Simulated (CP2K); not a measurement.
# C3H6 (SMILES C1CC1) at GFN2-xTB

Aim: the energy change on altering one bond length of C3H6 at GFN2-xTB, from 2 runs. 

Program for the calculation: CP2K 2026.2.

3 further runs of the same task are left out: 3 that didn't finish.

**What is known from experiment.**

Q: What is known of its heat of combustion and formation?
A: Reference works give a combustion enthalpy of −2091.3 kJ/mol, with carbon dioxide gas and liquid water as products [4][5]; one of them refers it to 298.15 K [5]. A third compilation gives −499.89 kcal/mol from combustion calorimetry [6], which is the same to within about 0.3 kJ/mol after conversion. A calculation with gaseous water must allow for condensation, which makes the measured reaction more exothermic by roughly 44 kJ per mole of water. The compiled standard enthalpy of formation of the gas is 53.3 kJ/mol, and its standard entropy is 237.6 J/(K mol) [1].

Q: How long is the C–H bond?
A: A compiled value is 1.089 Å [2]. Anharmonic vibration makes an averaged C–H distance longer than the equilibrium one, typically by 0.01 to 0.02 Å, so a static optimisation should give a slightly shorter bond.

Q: How readily does it lose an electron or take up a proton?
A: The compiled first ionization energy is 9.86 eV [3]. It is adiabatic, so it is to be compared with the difference between the relaxed molecule and the relaxed cation, not with a vertical transition. The gas-phase proton affinity is compiled as 179.8 kcal/mol, on an older scale and for the cyclic protonated product, not a ring-opened cation [11].

Q: What does NMR show?
A: Compiled data put the ring protons at 0.2 ppm [9], well upfield of ordinary alkane CH₂ groups. The one-bond C–H coupling is 161.0 Hz [7]. Between protons, the geminal coupling is −4.3 Hz, and the vicinal couplings are 8.97 Hz (cis) and 5.58 Hz (trans) [8]; these were probably measured in the liquid or in solution, not in the gas.

Q: How polarisable is the molecule?
A: A reference work gives a mean static polarisability of 6.3 × 10⁻⁴⁰ C² m² J⁻¹, derived from the dielectric constant [10]. It includes the vibrational (atomic) polarisation, so a purely electronic calculation leaves out part of it.

Sources

[1] a printed reference work, on standard thermodynamic data of inorganic and organic substances
[2] a printed reference work, on semiempirical molecular orbital calculations of molecular geometries
[3] a printed reference work, on ionization energies and electron affinities of organic molecules
[4] a printed reference work, on combustion and vaporisation enthalpies of simple compounds
[5] a printed reference work, on standard thermochemical data of inorganic and organic substances
[6] a printed reference work, on heats of combustion of organic compounds
[7] a printed reference work, on carbon-13 NMR shifts and coupling constants
[8] a printed reference work, on proton NMR spin systems and coupling constants
[9] a printed reference work, on proton NMR shifts, units and azeotrope tables
[10] a printed reference work, on molecular polarisabilities and hyperpolarisabilities of small molecules
[11] a printed reference work, on ion-molecule reactions and isomeric ion reactivity

This is context; the session makes no direct comparison.

## 1. The system as given

C3H6 has 9 atoms, charge 0, and is taken as a singlet. As SMILES, `C1CC1`. Geometry: relaxed at PBE0-D4/def2-TZVP.

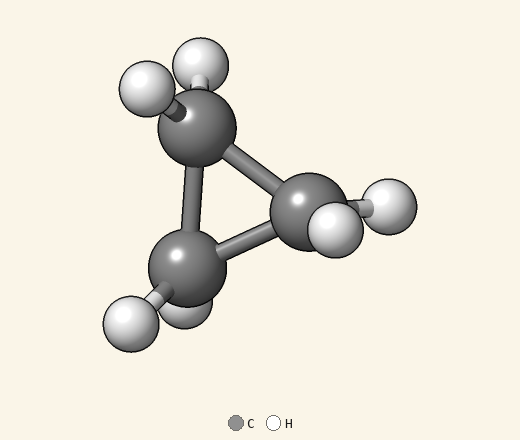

The structure, seen from a chosen angle (carbon grey, hydrogen white).

## 2. The energy at GFN2-xTB

Contents of mol.inp:

```
&GLOBAL
  PROJECT mol
  RUN_TYPE ENERGY
  PRINT_LEVEL MEDIUM
&END GLOBAL

&FORCE_EVAL
  METHOD QS
  &DFT
    CHARGE 0
    MULTIPLICITY 1
    &QS
      METHOD XTB
      EPS_DEFAULT 1.0E-10
      &XTB
        GFN_TYPE TBLITE
        &TBLITE
          METHOD GFN2
        &END TBLITE
        CHECK_ATOMIC_CHARGES F
      &END XTB
    &END QS
    &POISSON
      PERIODIC NONE
      POISSON_SOLVER ANALYTIC
    &END POISSON
    &SCF
      SCF_GUESS ATOMIC
      EPS_SCF 1.0E-06
      MAX_SCF 150
      ADDED_MOS 2
      &DIAGONALIZATION
        ALGORITHM STANDARD
      &END DIAGONALIZATION
      &MIXING
        METHOD DIRECT_P_MIXING
        ALPHA 0.4
      &END MIXING
      &SMEAR ON
        METHOD FERMI_DIRAC
        ELECTRONIC_TEMPERATURE [K] 300
      &END SMEAR
    &END SCF
    &PRINT
      &MOMENTS
        PERIODIC F
        REFERENCE COM
        MAX_MOMENT 1
      &END MOMENTS
      &MO ON
        ENERGIES T
        OCCUPATION_NUMBERS T
        NDIGITS 6
        &EACH
          QS_SCF 0
        &END EACH
        ADD_LAST NUMERIC
      &END MO
      &HIRSHFELD OFF
      &END HIRSHFELD
    &END PRINT
  &END DFT
  &SUBSYS
    &CELL
      ABC [angstrom] 11 11 11
      PERIODIC NONE
    &END CELL
    &COORD
      C      4.808900     5.544900     4.820750
      C      6.058900     5.995200     5.510650
      C      5.142100     5.021300     6.183150
      H      3.993400     6.251800     4.732950
      H      4.907000     4.871200     3.978750
      H      6.092900     7.008300     5.891650
      H      7.006600     5.627600     5.137650
      H      5.466800     3.991700     6.267050
      H      4.553100     5.372200     7.021250
    &END COORD
  &END SUBSYS
&END FORCE_EVAL
```

Started as:

```console
$ OMP_NUM_THREADS=1 cp2k.psmp mol.inp > mol.out
```

Standard output:

```text
CP2K| version string:                                       CP2K version 2026.2
[...]
 GLOBAL| Method name                                                        CP2K
[...]
 GLOBAL| Run type                                                         ENERGY
[...]
                             - Atoms:                                          9
[...]
                             - Spherical basis functions:                     18
[...]
 Number of electrons:                                                         18
[...]
  *** SCF run converged in     8 steps ***
[...]
  Fermi energy:                                                -0.07914566563713
[...]
 TB_DIPOLE| Moment [Debye]          0.00000642      -0.00002262      -0.00011275
 TB_DIPOLE| Derivative [a.u.]       0.00000000       0.00000000       0.00000000
[...]
 ENERGY| Total FORCE_EVAL ( QS ) energy [hartree]             -9.448101552869577
[...]
```

Run time: 0.2 s. Hardware: 1 thread of Arm Neoverse V2, shared host.

## 3. The distorted shape

Contents of gas.inp:

```
&GLOBAL
 PROJECT gas
 RUN_TYPE ENERGY
 PRINT_LEVEL MEDIUM
&END

&FORCE_EVAL
 METHOD Quickstep
 &DFT
  &QS
   METHOD XTB
   EPS_DEFAULT 1.0E-10
   &XTB
    GFN_TYPE TBLITE
    &TBLITE
     METHOD GFN2
    &END
    CHECK_ATOMIC_CHARGES F
   &END
  &END
  ! cluster boundary conditions
  &POISSON
   PERIODIC NONE
   POISSON_SOLVER ANALYTIC
  &END
  ! self-consistent field
  &SCF
   SCF_GUESS ATOMIC
   EPS_SCF 1.0E-06
   MAX_SCF 150
   ADDED_MOS 2
   &DIAGONALIZATION
    ALGORITHM STANDARD
   &END
   &MIXING
    METHOD DIRECT_P_MIXING
    ALPHA 0.4
   &END
   &SMEAR ON
    METHOD FERMI_DIRAC
    ELECTRONIC_TEMPERATURE [K] 300
   &END
  &END
  &PRINT
   &MOMENTS
    PERIODIC F
    REFERENCE COM
    MAX_MOMENT 1
   &END
   &MO ON
    ENERGIES T
    OCCUPATION_NUMBERS T
    NDIGITS 6
    &EACH
     QS_SCF 0
    &END
    ADD_LAST NUMERIC
   &END
   &HIRSHFELD OFF
   &END
  &END
 &END
 ! atoms, cell and kinds
 &SUBSYS
  &CELL
   ABC 11 11 11.3
   PERIODIC NONE
  &END
  &COORD
   C      4.808900     5.544900     5.097034
   C      6.058900     5.995200     5.786934
   C      5.142100     5.021300     6.459434
   H      3.993400     6.251800     5.009234
   H      4.936426     4.669116     4.002467
   H      6.092900     7.008300     6.167934
   H      7.006600     5.627600     5.413934
   H      5.466800     3.991700     6.543334
   H      4.553100     5.372200     7.297534
  &END
 &END
&END
```

Started as:

```console
$ OMP_NUM_THREADS=1 cp2k.psmp gas.inp > gas.out
```

Standard output:

```text
CP2K| version string:                                       CP2K version 2026.2
[...]
 GLOBAL| Method name                                                        CP2K
[...]
 GLOBAL| Run type                                                         ENERGY
[...]
                             - Atoms:                                          9
[...]
                             - Spherical basis functions:                     18
[...]
 Number of electrons:                                                         18
[...]
  *** SCF run converged in     9 steps ***
[...]
  Fermi energy:                                                -0.15526756330261
[...]
 TB_DIPOLE| Moment [Debye]          0.02786129       0.21501308       0.34929195
 TB_DIPOLE| Derivative [a.u.]       0.00000000       0.00000000       0.00000000
[...]
 ENERGY| Total FORCE_EVAL ( QS ) energy [hartree]             -9.412563027233354
[...]
```

Wall time 0.22 s (1 thread of Arm Neoverse V2, shared host).

## 4. Summary of results

Level: GFN2-xTB.

| quantity | value |
| --- | --- |
| first shape: total energy | -9.44810 Eh |
| first shape: dipole moment (from atomic charges alone) | 0.00 D |
| first shape: HOMO energy | -11.42 eV |
| first shape: LUMO energy | -1.26 eV |
| first shape: HOMO–LUMO gap | 10.16 eV |
| first shape: dispersion energy | -7.89 kJ/mol |
| distorted shape: total energy | -9.41256 Eh |
| distorted shape: dipole moment (from atomic charges alone) | 0.41 D |
| distorted shape: HOMO energy | -11.44 eV |
| distorted shape: LUMO energy | -3.33 eV |
| distorted shape: HOMO–LUMO gap | 8.11 eV |
| distorted shape: dispersion energy | -8.44 kJ/mol |
| energy change with the C1–H5 bond stretched from 1.083 to 1.408 Å | 0.967 eV |

In words: With the C1–H5 bond stretched from 1.083 to 1.408 Å the energy rises by 0.97 eV (22.3 kcal/mol). The first shape isn't relaxed at this level, so the change isn't measured from a minimum. The dipole (distorted shape) comes from point charges on the atoms alone, without atomic dipoles, so it is partial.
